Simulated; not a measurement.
# GeH3F (SMILES [F][GeH3]) at 6 levels

Aim: a comparison of 6 runs (B2PLYP/STO-3G, UPBE/STO-3G, r2SCAN/STO-3G, r2SCAN0/STO-3G, revPBE/STO-3G, CCSD(T)/STO-3G) of GeH3F. 

Program for the calculation: unnamed code.

59 further runs of the same task are left out: 11 that didn't finish, 48 set aside as unsound or not needed.

**What is known from experiment.**

Vibrational spectroscopy of the gas gives all six fundamentals of this C₃ᵥ molecule, here as compiled values. The Ge–H stretches lie at 2120.6 cm⁻¹ (ν₁, a₁) and 2131.8 cm⁻¹ (ν₄, e) [1]. The GeH₃ deformations follow at 859.0 cm⁻¹ (ν₂, a₁) and 874.2 cm⁻¹ (ν₅, e), the Ge–F stretch at 689.1 cm⁻¹ (ν₃, a₁) and the GeH₃ rock at 642.5 cm⁻¹ (ν₆, e) [1]. These are observed fundamentals, so they include anharmonicity. It matters most for the Ge–H stretches, where harmonic wavenumbers lie higher by very roughly 70 cm⁻¹.

Microwave and infrared spectroscopy together give a Ge–F bond length of 1.732 Å in the gas, also a compiled value [2]. Zero-point motion generally makes a bond length derived from rotational constants slightly longer than the equilibrium one, here by perhaps a few thousandths of an ångström.

Photoelectron spectroscopy of the gas gives a compiled vertical ionisation energy of 12.3 eV for the 2e orbital [3]. The label counts valence orbitals only, since an all-electron numbering would also include e orbitals of the germanium core. The matching calculated quantity is the energy difference between cation and neutral molecule, both at the neutral geometry; an adiabatic value would also include the relaxation of the cation.

Sources

[1] a printed reference work, on vibrational frequencies of small polyatomic molecules
[2] a printed reference work, on gas-phase molecular structures, bond lengths and angles
[3] a printed reference work, on photoelectron ionization energies of small inorganic molecules

The runs below aren't set against these values.

### 1 The molecule

The species is GeH3F (5 atoms), meant as a singlet with charge 0. As SMILES, `[F][GeH3]`. The H3–Ge2 distance was set to 3.833 Å, away from the relaxed value. At this shape a bond of the SMILES string is far longer than usual.

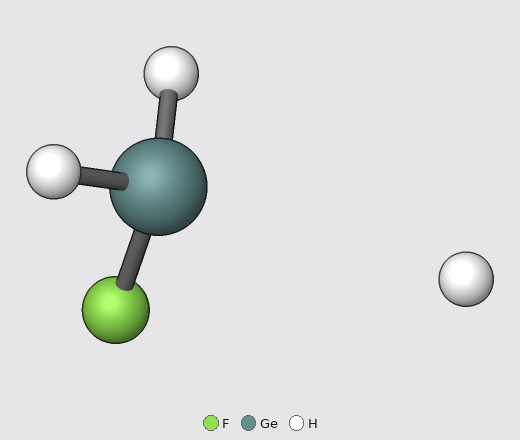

Viewed from a chosen angle; fluorine green, germanium teal, hydrogen white.

### 2 The energy at B2PLYP/STO-3G (run 1)

File molecule.yaml:

```yaml
crystal:
  periodic: [false, false, false]
  atoms:
    - symbol: F
      position_ang: [-2.940659, 1.179885, 0.065124]
    - symbol: Ge
      position_ang: [-1.825959, 0.663985, -1.169876]
    - symbol: H
      position_ang: [1.331000, -0.512000, 0.658600]
    - symbol: H
      position_ang: [-2.521959, -0.472415, -1.928276]
    - symbol: H
      position_ang: [-1.569059, 1.889185, -2.055176]
basis:
  gaussian: {orbitals: STO-3G}
correlation: {frozen_orbitals: {F: 1, Ge: 9, H: 0}}
accuracy: high
hamiltonian: {xc: {name: B2PLYP}}
```

Command:

```bash
$ dft run molecule.yaml --threads 1 --pin off --max-ram 2610MiB --events-out events.jsonl --progress --plain --runs-dir runs
```

Output:

```text
Warning: RAYON_NUM_THREADS=1 ignored (pool sized by the plan → 1); use --threads N
Functional definition: B2PLYP
  name "B2PLYP"
  parameter a = 0.53
  parameter c = 0.27
  exchange = (1 - a)*b88_x + a*exact_x
  correlation = (1 - c)*lyp_c + c*(mp2_os + mp2_ss)
373 factors; integrals over basis functions are off by at most 4.3e-9 eV
mean field evaluation 1: about -58563.2239 eV, gradient 2.1e1 eV
mean field evaluation 2: about -58563.2247 eV, gradient 2.1e1 eV
mean field evaluation 4: about -58567.7922 eV, gradient 1.5e1 eV
mean field evaluation 8: about -58569.3120 eV, gradient 1.4e1 eV
mean field evaluation 16: about -58571.4717 eV, gradient 8.6e-9 eV
mean field -58571.47165851 eV, -2152.4618822809 hartree, gradient 2.0e-8 eV, S^2 0.000000; 0 other end points of the search recorded, 0 dependent functions left out; unrestricted orbitals would lower it
10 core orbitals not correlated: weight in the atoms' cores, before any rotation towards them, 1.000 or more for the frozen orbitals, at most 0.000 for the correlated occupied ones
reference -58571.47167661 eV, -2152.4618829460 hartree; 12, 12 occupied and 4, 4 virtual orbitals, 373 factors
second order -9.00586790 eV of doubles, -0.00000000 eV of singles
Total energy: -58573.90326094 eV, -2152.5512420220 hartree
```

It took 2.1 s on 1 thread of Arm Neoverse V1, shared host; peak memory 0.1 GiB.

### 3 The energy at UPBE/STO-3G (run 2)

File input.yaml:

```yaml
crystal:
  periodic: [false, false, false]
  atoms:
    - {symbol: F, position_ang: [-2.940659, 1.179885, 0.065124]}
    - {symbol: Ge, position_ang: [-1.825959, 0.663985, -1.169876]}
    - {symbol: H, position_ang: [1.331000, -0.512000, 0.658600]}
    - {symbol: H, position_ang: [-2.521959, -0.472415, -1.928276]}
    - {symbol: H, position_ang: [-1.569059, 1.889185, -2.055176]}
basis:
  gaussian: {orbitals: STO-3G}
magnetization: {spin_polarized: true}
hamiltonian: {xc: pbe}
accuracy: high
```

Command:

```bash
$ dft run input.yaml --threads 1 --pin off --max-ram 2610MiB --events-out events.jsonl --progress --plain --runs-dir runs
```

Output:

```text
Warning: RAYON_NUM_THREADS=1 ignored (pool sized by the plan → 1); use --threads N
Functional definition: PBE
  name "PBE"
  parameter kappa = 0.804
  parameter beta = 0.06672455060314922
  exchange = pbe_x(kappa = kappa, mu = beta*pi^2/3)
  correlation = pbe_c(beta = beta)
373 factors; integrals over basis functions are off by at most 4.3e-9 eV
mean field evaluation 1: about -58425.4614 eV, gradient 1.8e2 eV
mean field evaluation 2: about -58406.5753 eV, gradient 1.7e2 eV
mean field evaluation 4: about -58426.4080 eV, gradient 1.4e2 eV
mean field evaluation 8: about -58534.6688 eV, gradient 6.7e1 eV
mean field evaluation 16: about -58572.9232 eV, gradient 2.2e0 eV
mean field evaluation 32: about -58574.3256 eV, gradient 3.2e-8 eV
mean field -58574.32561130 eV, -2152.5667631115 hartree, gradient 4.8e-8 eV, S^2 0.995631; 2 other end points of the search recorded, 0 dependent functions left out
reference -58574.32561335 eV, -2152.5667631866 hartree; 22, 22 occupied and 4, 4 virtual orbitals, 373 factors
Total energy: -58574.32561335 eV, -2152.5667631866 hartree
```

Wall time 4.5 s (1 thread of Arm Neoverse V1, shared host); peak memory 0.13 GiB.

Runs 3 to 5 aren't shown in full; the table further down has their settings and results.

### 4 A single-point energy at CCSD(T)/STO-3G (run 6)

input.yaml, as its differences from that of step 3:

```diff
@@ -10,4 +10,4 @@
   gaussian: {orbitals: STO-3G}
-magnetization: {spin_polarized: true}
-hamiltonian: {xc: pbe}
+correlation: {method: ccsd_t, frozen_orbitals: {F: 1, Ge: 9, H: 0}}
 accuracy: high
+scf: {omitted_lower_state_checks: [cluster_reference, increment]}
```

Command:

```bash
$ dft run input.yaml --threads 1 --pin off --max-ram 2610MiB --events-out events.jsonl --progress --plain --runs-dir runs
```

Output:

```text
Warning: RAYON_NUM_THREADS=1 ignored (pool sized by the plan → 1); use --threads N
[... 12 lines left out ...]
10 core orbitals not correlated: weight in the atoms' cores, before any rotation towards them, 1.000 or more for the frozen orbitals, at most 0.000 for the correlated occupied ones
[... 32 lines left out ...]
WARN: these amplitudes may be one of several solutions (largest doubles amplitude 0.88, level shift 13.03 eV)
Total energy: -58543.86445466 eV, -2151.4473362521 hartree
Checks for a lower state left out: cluster_reference, increment
```

Run time: 0.32 s. Hardware: 1 thread of Arm Neoverse V1, shared host.

### 5 Overview of the runs

```tsv
run	level	frozen core orbitals	energy (Eh)	wall time
1	B2PLYP/STO-3G	10	-2152.551242	2.1 s
2	UPBE/STO-3G	–	-2152.566763	4.5 s
3	r2SCAN/STO-3G	–	-2153.035689	4.2 s
4	r2SCAN0/STO-3G	–	-2153.042988	3.6 s
5	revPBE/STO-3G	–	-2152.796388	1.6 s
6	CCSD(T)/STO-3G	10	-2151.447336	0.32 s
```

### 6 Results

| quantity | value |
| --- | --- |
| run 6: total energy | -2151.44734 Eh |
| run 6: correlation energy (10 core orbitals frozen) | -275.1 mEh |
| run 6: (T) correction | -15.42 mEh |
| run 6: T1 diagnostic | 0.021 |

**Reading.** Totals of different functionals can't be ranked against each other. In runs 1, 6 the log says that unrestricted orbitals would lower the reference, so the values rest on an unstable closed-shell determinant (other closed-shell runs at this shape may share the fault). In runs 1, 2, 3, 4, 5, 6 the basis is minimal, so the values are rough. In runs 1, 3, 4, 5, 6 a closed-shell determinant meets a far-stretched bond, which it describes badly. Spin contamination of the reference: run 2 ⟨S²⟩ = 1.00. Where it is this large, the reference is a mixture of spin states, and values that rest on it are in doubt. All runs together took 16 s, the longest 4.5 s.
